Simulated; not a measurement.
**One shape, several levels: CF2 (SMILES F[C]F)**

We compute a comparison of 4 runs (HSE06/STO-3G, SVWN5/STO-3G, wB97X/STO-3G, UMP2/STO-3G) of CF2. 

The results are computed with an electronic-structure code.

40 further runs of the same task are left out: 4 that didn't finish, 36 set aside as unsound or not needed.

**Experimental background.**

Difluorocarbene is a bent triatomic molecule with a singlet ground state, X ¹A₁. The values below are for the gas and come from reference works.

The rotational constants of the ground vibrational level are A₀ = 2.947 cm⁻¹, B₀ = 0.417 cm⁻¹ and C₀ = 0.365 cm⁻¹ [6], which make the molecule a nearly prolate asymmetric top. The F–C–F angle is 104.9° in the r₀ structure [6], an effective geometry that includes zero-point motion. The electric dipole moment is given as 0.47 D [4] and 0.46 D [5].

The enthalpy of formation from the elements, derived from a photoionization onset, is −199.7 ± 5.6 kJ/mol at 0 K and −199.2 ± 5.6 kJ/mol at 298 K [1]. Another compiled value at 298 K is −194.1 ± 9.2 kJ/mol [3], which agrees within the uncertainties. An old value for 0 K, −43.6 ± 1.5 kcal/mol [2], or about −180 kJ/mol, is less negative than later work indicates, and its stated uncertainty should not be relied on. In a comparison made through atomization energies, the zero-point energy of CF₂, roughly 18 kJ/mol, has to be subtracted from the static binding energy; it is larger than any of these uncertainties.

The electron affinity is listed as 0.165 ± 0.01 eV [8]. This is an older value, and later work gives about 0.18 eV.

In fluorocarbon plasmas, CF₂ has been detected by laser-induced fluorescence with excitation at 226 nm in the A ¹B₁ ← X ¹A₁ system [7]. That wavelength pumps a high vibronic band. It is neither the absorption maximum nor the band origin, which lies near 270 nm, and so is not a vertical or adiabatic excitation energy.

Sources

[1] a printed reference work, on dissociative photoionization thermochemistry of fluorinated ethenes
[2] a printed reference work, on enthalpies of formation of small gas molecules
[3] a printed reference work, on heats of formation of free radicals
[4] a printed reference work, on electric dipole moments of small molecules
[5] a printed reference work, on gas-phase electric dipole moments of small molecules
[6] a printed reference work, on rotational constants and geometry of small molecules
[7] a printed reference work, on laser-induced fluorescence detection of plasma species
[8] a printed reference work, on electron affinities of molecules and radicals

The runs below aren't set against these values.

## (1) The structure to begin with

CF2: 3 atoms, total charge 0, spin state singlet. As SMILES, `F[C]F`. The C2–F1 distance was set to 1.650 Å, away from the relaxed value.

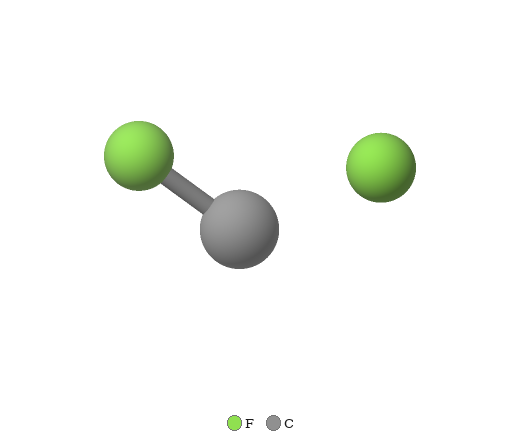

Viewed from a chosen angle; fluorine green, carbon grey.

## (2) A single-point energy at HSE06/STO-3G (run 1)

File molecule.yaml:

```yaml
crystal:
  periodic: [false, false, false]
  atoms:
    - {symbol: F, position_ang: [0.414469, 1.359022, 0.378527]}
    - {symbol: C, position_ang: [0.326820, -0.272180, 0.149730]}
    - {symbol: F, position_ang: [-0.723760, -0.760620, -0.482500]}
basis:
  gaussian: {orbitals: STO-3G}
hamiltonian: {xc: {name: HSE06}}
accuracy: high
```

The run is started by

```bash
$ dft run molecule.yaml --threads 1 --pin off --max-ram 2610MiB --events-out events.jsonl --progress --plain --runs-dir runs
```

The log of the run:

```text
Warning: RAYON_NUM_THREADS=1 ignored (pool sized by the plan → 1); use --threads N
Functional definition: HSE06
  name "HSE06"
  parameter a = 0.25
  parameter omega = 0.11/bohr
  exchange = pbe_x - a*pbe_x_sr(omega) + a*exact_x_sr(omega)
  correlation = pbe_c
249 factors; integrals over basis functions are off by at most 4.1e-8 eV
40 factors; integrals over basis functions are off by at most 3.4e-10 eV
mean field evaluation 1: about -6367.4899 eV, gradient 2.0e1 eV
mean field evaluation 2: about -6315.4599 eV, gradient 1.3e2 eV
mean field evaluation 4: about -6369.3295 eV, gradient 4.2e0 eV
mean field evaluation 8: about -6369.3695 eV, gradient 1.2e-1 eV
mean field evaluation 16: about -6369.3696 eV, gradient 1.4e-6 eV
mean field -6369.36956393 eV, -234.0700141606 hartree, gradient 3.6e-8 eV, S^2 0.000000; 0 other end points of the search recorded, 0 dependent functions left out
reference -6369.36956470 eV, -234.0700141891 hartree; 12, 12 occupied and 3, 3 virtual orbitals, 249 factors
Total energy: -6369.36956470 eV, -234.0700141891 hartree
```

Wall time 0.81 s (1 thread of Arm Neoverse V1, shared host).

## (3) A single-point energy at SVWN5/STO-3G (run 2)

File in.yaml:

```yaml
crystal:
  periodic: [false, false, false]
  atoms:
    - {symbol: F, position_ang: [0.414469, 1.359022, 0.378527]}
    - {symbol: C, position_ang: [0.326820, -0.272180, 0.149730]}
    - {symbol: F, position_ang: [-0.723760, -0.760620, -0.482500]}
basis:
  gaussian:
    orbitals: STO-3G
hamiltonian:
  xc: {name: SVWN5}
accuracy: high
```

The run is started by

```bash
$ dft run in.yaml --threads 1 --pin off --max-ram 2610MiB --events-out events.jsonl --progress --plain --runs-dir runs
```

The log of the run:

```text
Warning: RAYON_NUM_THREADS=1 ignored (pool sized by the plan → 1); use --threads N
Functional definition: SVWN5
  name "SVWN5"
  exchange = slater_x
  correlation = vwn5_c
249 factors; integrals over basis functions are off by at most 4.1e-8 eV
mean field evaluation 1: about -6328.3959 eV, gradient 2.4e1 eV
mean field evaluation 2: about -6278.5751 eV, gradient 1.4e2 eV
mean field evaluation 4: about -6330.1334 eV, gradient 9.3e0 eV
mean field evaluation 8: about -6330.3330 eV, gradient 1.2e-1 eV
mean field evaluation 16: about -6330.3330 eV, gradient 9.7e-7 eV
mean field -6330.33301884 eV, -232.6354475887 hartree, gradient 3.0e-8 eV, S^2 0.000000; 0 other end points of the search recorded, 0 dependent functions left out
reference -6330.33301958 eV, -232.6354476159 hartree; 12, 12 occupied and 3, 3 virtual orbitals, 249 factors
Total energy: -6330.33301958 eV, -232.6354476159 hartree
```

Run time: 0.42 s. Hardware: 1 thread of Arm Neoverse V1, shared host.

## (4) The energy at wB97X/STO-3G (run 3)

File run.yaml:

```yaml
crystal:
  periodic: [false, false, false]
  atoms:
    - {symbol: F, position_ang: [0.414469, 1.359022, 0.378527]}
    - {symbol: C, position_ang: [0.326820, -0.272180, 0.149730]}
    - {symbol: F, position_ang: [-0.723760, -0.760620, -0.482500]}
basis:
  gaussian:
    orbitals: STO-3G
hamiltonian:
  xc: {name: wB97X}
accuracy: high
```

The run is started by

```bash
$ dft run run.yaml --threads 1 --pin off --max-ram 2610MiB --events-out events.jsonl --progress --plain --runs-dir runs
```

The log of the run, cut to the lines that bear on the results:

```text
Warning: RAYON_NUM_THREADS=1 ignored (pool sized by the plan → 1); use --threads N
Functional definition: wB97X
  name "wB97X"
[...]
      + exact_x_lr(omega)
[...]
      + integral(e_c_pw_opposite_spin*poly(b97_u_opposite, 1, cos1, cos2, cos3, cos4))
249 factors; integrals over basis functions are off by at most 4.1e-8 eV
115 factors; integrals over basis functions are off by at most 9.4e-10 eV
[...]
mean field -6374.29554447 eV, -234.2510406065 hartree, gradient 5.4e-8 eV, S^2 0.000000; 0 other end points of the search recorded, 0 dependent functions left out
reference -6374.29554379 eV, -234.2510405814 hartree; 12, 12 occupied and 3, 3 virtual orbitals, 249 factors
Total energy: -6374.29554379 eV, -234.2510405814 hartree
```

Wall time 2.8 s (1 thread of Arm Neoverse V1, shared host); peak memory 0.18 GiB.

## (5) The energy at UMP2/STO-3G (run 4)

File job.yaml:

```yaml
crystal:
  periodic: [false, false, false]
  atoms:
    - {symbol: F, position_ang: [0.414469, 1.359022, 0.378527]}
    - {symbol: C, position_ang: [0.326820, -0.272180, 0.149730]}
    - {symbol: F, position_ang: [-0.723760, -0.760620, -0.482500]}
basis:
  gaussian:
    orbitals: STO-3G
magnetization:
  spin_polarized: true
  initial_magnetization: 0
correlation:
  method: mp2
  frozen_orbitals: {C: 1, F: 1}
accuracy: high
```

The run is started by

```bash
$ dft run job.yaml --threads 1 --pin off --max-ram 2610MiB --events-out events.jsonl --progress --plain --runs-dir runs
```

The log of the run, cut to the lines that bear on the results:

```text
Warning: RAYON_NUM_THREADS=1 ignored (pool sized by the plan → 1); use --threads N
Functional definition: HF
  name "HF"
[...]
249 factors; integrals over basis functions are off by at most 4.1e-8 eV
[...]
mean field -6348.97130384 eV, -233.3203919289 hartree, gradient 3.0e-8 eV, S^2 0.579941; 11 other end points of the search recorded, 0 dependent functions left out
3 core orbitals not correlated: weight in the atoms' cores, before any rotation towards them, 1.000 or more for the frozen orbitals, at most 0.000 for the correlated occupied ones
reference -6348.97130384 eV, -233.3203919289 hartree; 9, 9 occupied and 3, 3 virtual orbitals, 249 factors
second order -2.20765133 eV of doubles, -0.00000000 eV of singles
Total energy: -6351.17895517 eV, -233.4015216189 hartree
```

Run time: 0.28 s. Hardware: 1 thread of Arm Neoverse V1, shared host.

## (6) Overview of the runs

```
run         level  frozen core orbitals  energy (Eh)  wall time
  1  HSE06/STO-3G                     –  -234.070014     0.81 s
  2  SVWN5/STO-3G                     –  -232.635448     0.42 s
  3  wB97X/STO-3G                     –  -234.251041      2.8 s
  4   UMP2/STO-3G                     3  -233.401522     0.28 s
```

## (7) What came out

| quantity | value |
| --- | --- |
| run 4: total energy | -233.40152 Eh |
| run 4: correlation energy (3 core orbitals frozen) | -81.1 mEh |
| run 4: ⟨S²⟩ of the reference determinant | 0.580 |

In words: Totals of different functionals can't be ranked against each other. In runs 1, 2, 3, 4 the basis is minimal, so the values are rough. Spin contamination of the reference: run 4 ⟨S²⟩ = 0.58. All runs together took 4.3 s, the longest 2.8 s.
